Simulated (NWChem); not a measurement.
# triplet HI: levels of theory compared

We compute a comparison of 3 runs (UHF/def2-TZVPPD, UMP2/def2-TZVPPD, UCCSD/def2-TZVPPD) of triplet HI. 

The results are computed with NWChem 7.3.0.

1 further run of the same task is left out (set aside as unsound or not needed).

**Experimental background.**

Hydrogen iodide is a heteronuclear diatomic molecule, described here as a gas by values taken from reference works.

The equilibrium H–I distance from microwave spectroscopy is $1.6090$ Å [9]. Other compilations give $1.608$ Å for the vapour [8] and $1.61$ Å, the latter resting mainly on molecular spectroscopy [7].

Infrared spectroscopy of the vapour places the H–I stretch at $2230\ \mathrm{cm^{-1}}$ [8]. The harmonic stretching constant, from a compilation of 1950, is $2309.53\ \mathrm{cm^{-1}}$ [15]. These are different quantities: anharmonicity puts the observed transition about $80\ \mathrm{cm^{-1}}$ below the harmonic constant, and it is the latter that corresponds to a frequency obtained from the curvature of the potential at its minimum.

For dissociation into gaseous hydrogen and iodine atoms at $298$ K, compiled thermochemical data give $71.3\ \mathrm{kcal\,mol^{-1}}$ [1]. A bond enthalpy at the same temperature, compiled from spectroscopic or mass-spectrometric work, is $71.4 \pm 0.2\ \mathrm{kcal\,mol^{-1}}$ [2], and a further tabulated bond energy is $70.5\ \mathrm{kcal\,mol^{-1}}$ [3]. Relative to a static well depth computed without spin–orbit coupling, the dissociation enthalpy at $298$ K is lowered by roughly $7\ \mathrm{kcal\,mol^{-1}}$ through the spin–orbit stabilisation of the free iodine atom and by roughly $3\ \mathrm{kcal\,mol^{-1}}$ through zero-point motion, while thermal terms raise it by roughly $1\ \mathrm{kcal\,mol^{-1}}$.

The enthalpy of formation of the gas from the elements, with solid iodine as the reference state, is positive. Values at $298$ K are $25.94\ \mathrm{kJ\,mol^{-1}}$ [4] and $25.9\ \mathrm{kJ\,mol^{-1}}$ [5]; another compilation gives a standard value of $26.50 \pm 0.1\ \mathrm{kJ\,mol^{-1}}$ [6]. The difference of about $0.6\ \mathrm{kJ\,mol^{-1}}$ exceeds the uncertainty quoted with the last figure, which is the one to prefer; the two lower values are outdated.

The electric dipole moment is small, with listed magnitudes of $0.45$ D [10] and $0.44$ D [12]. A value in SI units, $1.47 \times 10^{-30}\ \mathrm{C\,m}$ [11], also corresponds to $0.44$ D.

The mean polarisability, expressed as a volume, is $5.45$ Å$^3$ in one compilation [11] and $5.40$ Å$^3$ in an older one [13]. Molar refraction gives $5.12$ Å$^3$ [14], an older value that is somewhat low.

In the deuterated molecule DI, the nuclear quadrupole coupling of $^{127}\mathrm{I}$ has an absolute value of $1823$ MHz [16].

Sources

[1] a printed reference work, on bond dissociation energies of gaseous molecules
[2] a printed reference work, on ionic radii and diatomic bond strengths tables
[3] a printed reference work, on bond properties of heteronuclear diatomic molecules
[4] a printed reference work, on standard thermodynamic data of elements and compounds
[5] a printed reference work, on standard enthalpies of formation of common compounds
[6] a printed reference work, on standard thermodynamic data of inorganic substances
[7] a printed reference work, on bond energies and bond lengths of simple molecules
[8] a printed reference work, on XH stretching frequencies of simple hydrides
[9] a printed reference work, on bond lengths and angles of gas-phase inorganic molecules
[10] a printed reference work, on molecular shape, bond polarity and dipole moments
[11] a printed reference work, on molecular dipole moments, polarizabilities and electron affinities
[12] a printed reference work, on bond lengths and dipole moments of small molecules
[13] a printed reference work, on heats of formation and intermolecular forces of molecules
[14] a printed reference work, on dipole moments and polarizabilities of small molecules
[15] a printed reference work, on vibrational spectra and constants of diatomic molecules
[16] a printed reference work, on nuclear quadrupole coupling in diatomic halides

This is context; the session makes no direct comparison.

## 1. Starting point

HI has 2 atoms, charge 0, and is taken as a triplet. SMILES of the parent species: `I`. The shape is that of a PBE0-D4/def2-TZVP optimisation. That shape belongs to the parent species and isn't relaxed for this state.

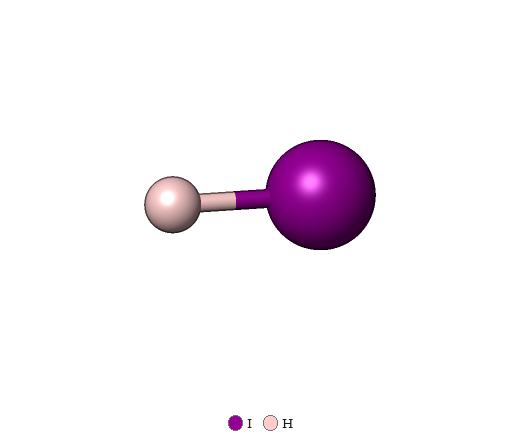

Viewed from a chosen angle; iodine purple, hydrogen pink.

## 2. The energy at UHF/def2-TZVPPD (core potential) (run 1)

The input, hi.nw:

```
start hi
title "HI energy"
memory 2200 mb

geometry noautosym nocenter noautoz
   I    -0.683900    0.245800   -0.346200
   H     0.683900   -0.245800    0.346200
end

basis spherical bse
   * library def2-TZVPPD
end

ecp bse
   I library def2-TZVPPD
end

scf
   triplet
   uhf
   thresh 1e-08
   maxiter 80
   noprint "final vectors analysis"
end

task scf energy
```

On the command line:

```sh
$ nwchem hi.nw > hi.out
```

Output:

```text
[...]
  functions       =    76
[...]
  wavefunction    = UHF
[...]
         Total SCF energy =   -297.073909495727
      One electron energy =   -533.267345437411
      Two electron energy =    227.976184181892
 Nuclear repulsion energy =      8.217251759792
                       Sz =      1.0000
                 Sz(Sz+1) =      2.0000
                      S^2 =      2.0184
[...]
```

It took 14 s on 1 thread of AMD EPYC 9R14 (Zen 4), shared host; peak memory 0.1 GiB.

## 3. The energy at UMP2/def2-TZVPPD (core potential) (run 2)

The input, work.nw:

```
start work
memory total 2200 mb

geometry units bohr noautosym nocenter noautoz
  I   -1.29238370   0.46449468  -0.65422318
  H    1.29238370  -0.46449468   0.65422318
end

basis spherical bse
  * library def2-TZVPPD
end

ecp bse
  I library def2-TZVPPD
end

scf
  nopen 2
  uhf
  thresh 1e-08
  maxiter 80
  print low
end

mp2
  freeze core 4
  tight
end

task mp2 energy
```

On the command line:

```sh
$ nwchem work.nw > work.out
```

Output:

```text
[...]
  functions       =    76
[...]
  wavefunction    = UHF
[...]
         Total SCF energy =   -297.073909516244
      One electron energy =   -533.267344465401
      Two electron energy =    227.976183783945
 Nuclear repulsion energy =      8.217251165213
                       Sz =      1.0000
                 Sz(Sz+1) =      2.0000
                      S^2 =      2.0184
[...]
          Total MP2 energy          -297.561350561594
[...]
```

It took 17 s on 1 thread of AMD EPYC 9R14 (Zen 4), shared host; peak memory 0.17 GiB.

## 4. A single-point energy at UCCSD/def2-TZVPPD (core potential) (run 3)

The input, run.py:

```python
from ase import Atoms
from ase.calculators.nwchem import NWChem

molecule = Atoms(['I', 'H'], positions=[
    [-0.683900, 0.245800, -0.346200],
    [0.683900, -0.245800, 0.346200],
])

calc = NWChem(
    label='work',
    theory='tce',
    memory='2200 mb',
    basis='def2-TZVPPD',
    basispar='spherical bse',
    scf={'nopen': '2', 'uhf': None, 'thresh': '1e-08', 'maxiter': '80'},
    tce={'scf': None, 'ccsd': None, 'freeze': 'core 4', 'maxiter': '60'},
    task='energy',
    **{'ecp bse': {'I library': 'def2-TZVPPD'}},
)
molecule.calc = calc

print("Total energy (eV):", round(molecule.get_potential_energy(), 6))
```

On the command line:

```sh
$ export ASE_NWCHEM_COMMAND="nwchem PREFIX.nwi > PREFIX.nwo"
$ python run.py
```

Output:

```text
Total energy (eV): -8096.574493
```

The calculator wrote work.nwi:

```
title "work"

permanent_dir work

scratch_dir work

start work

geometry units angstrom nocenter noautosym noautoz
  I  -6.8389999999999995e-01 2.4579999999999999e-01 -3.4620000000000001e-01
  H  6.8389999999999995e-01 -2.4579999999999999e-01 3.4620000000000001e-01
end

memory 2200 mb

basis spherical bse noprint
   * library def2-TZVPPD
end

scf
  nopen 2
  uhf
  thresh 1e-08
  maxiter 80
end
tce
  scf
  ccsd
  freeze core 4
  maxiter 60
end
ecp bse
  I library def2-TZVPPD
end

task tce energy
```

work.nwo:

```text
Northwest Computational Chemistry Package (NWChem) 7.3.0
             --------------------------------------------------------

           Job information
           ---------------

    nwchem branch   = 7.3.0
    use scalapack   = T
    input           = work.nwi
    prefix          = work.
    data base       = work/work.db
    status          = startup
    nproc           =        1

           Memory information
           ------------------

[... 5 lines left out ...]
    hardfail = no
[... 104 lines left out ...]
         Quadratically convergent UHF
[... 17 lines left out ...]
         Total SCF energy =   -297.073909490097
[... 2 lines left out ...]
 Nuclear repulsion energy =      8.217251759792
[... 65 lines left out ...]
                    UHF Final Alpha Molecular Orbital Analysis
[... 703 lines left out ...]
 CCSD total energy / hartree       =      -297.543626985990443
[... 1 line left out ...]
 Singles contributions

 Doubles contributions

 Task  times  cpu:       36.1s     wall:       36.1s
 Total times  cpu:       36.2s     wall:       36.2s
```

Run time: 38 s. Hardware: 1 thread of AMD EPYC 9R14 (Zen 4), shared host; peak memory 1.1 GiB.

## 5. All runs side by side

```
run                               level  module  frozen core orbitals  energy (Eh)   ⟨S²⟩  wall time
  1    UHF/def2-TZVPPD (core potential)     scf                     –  -297.073909  2.018       14 s
  2   UMP2/def2-TZVPPD (core potential)     mp2                     4  -297.561351  2.018       17 s
  3  UCCSD/def2-TZVPPD (core potential)     tce                     4  -297.543627  2.018       38 s
```

## 6. Summary of results

| quantity | value |
| --- | --- |
| run 3: total energy | -297.54363 Eh |
| run 3: HOMO energy (Hartree–Fock orbitals) (highest over α and β) | -5.59 eV |
| run 3: LUMO energy (Hartree–Fock orbitals) (lowest over α and β) | -1.93 eV |
| run 3: correlation energy (4 core orbitals frozen) | -469.7 mEh |
| run 3: ⟨S²⟩ of the reference determinant | 2.018 |

**Reading.** Below the UHF energy at the same shape and in the same basis (def2-TZVPPD): UMP2 -487.4 mEh; UCCSD -469.7 mEh. All runs together took 69 s, the longest 38 s.
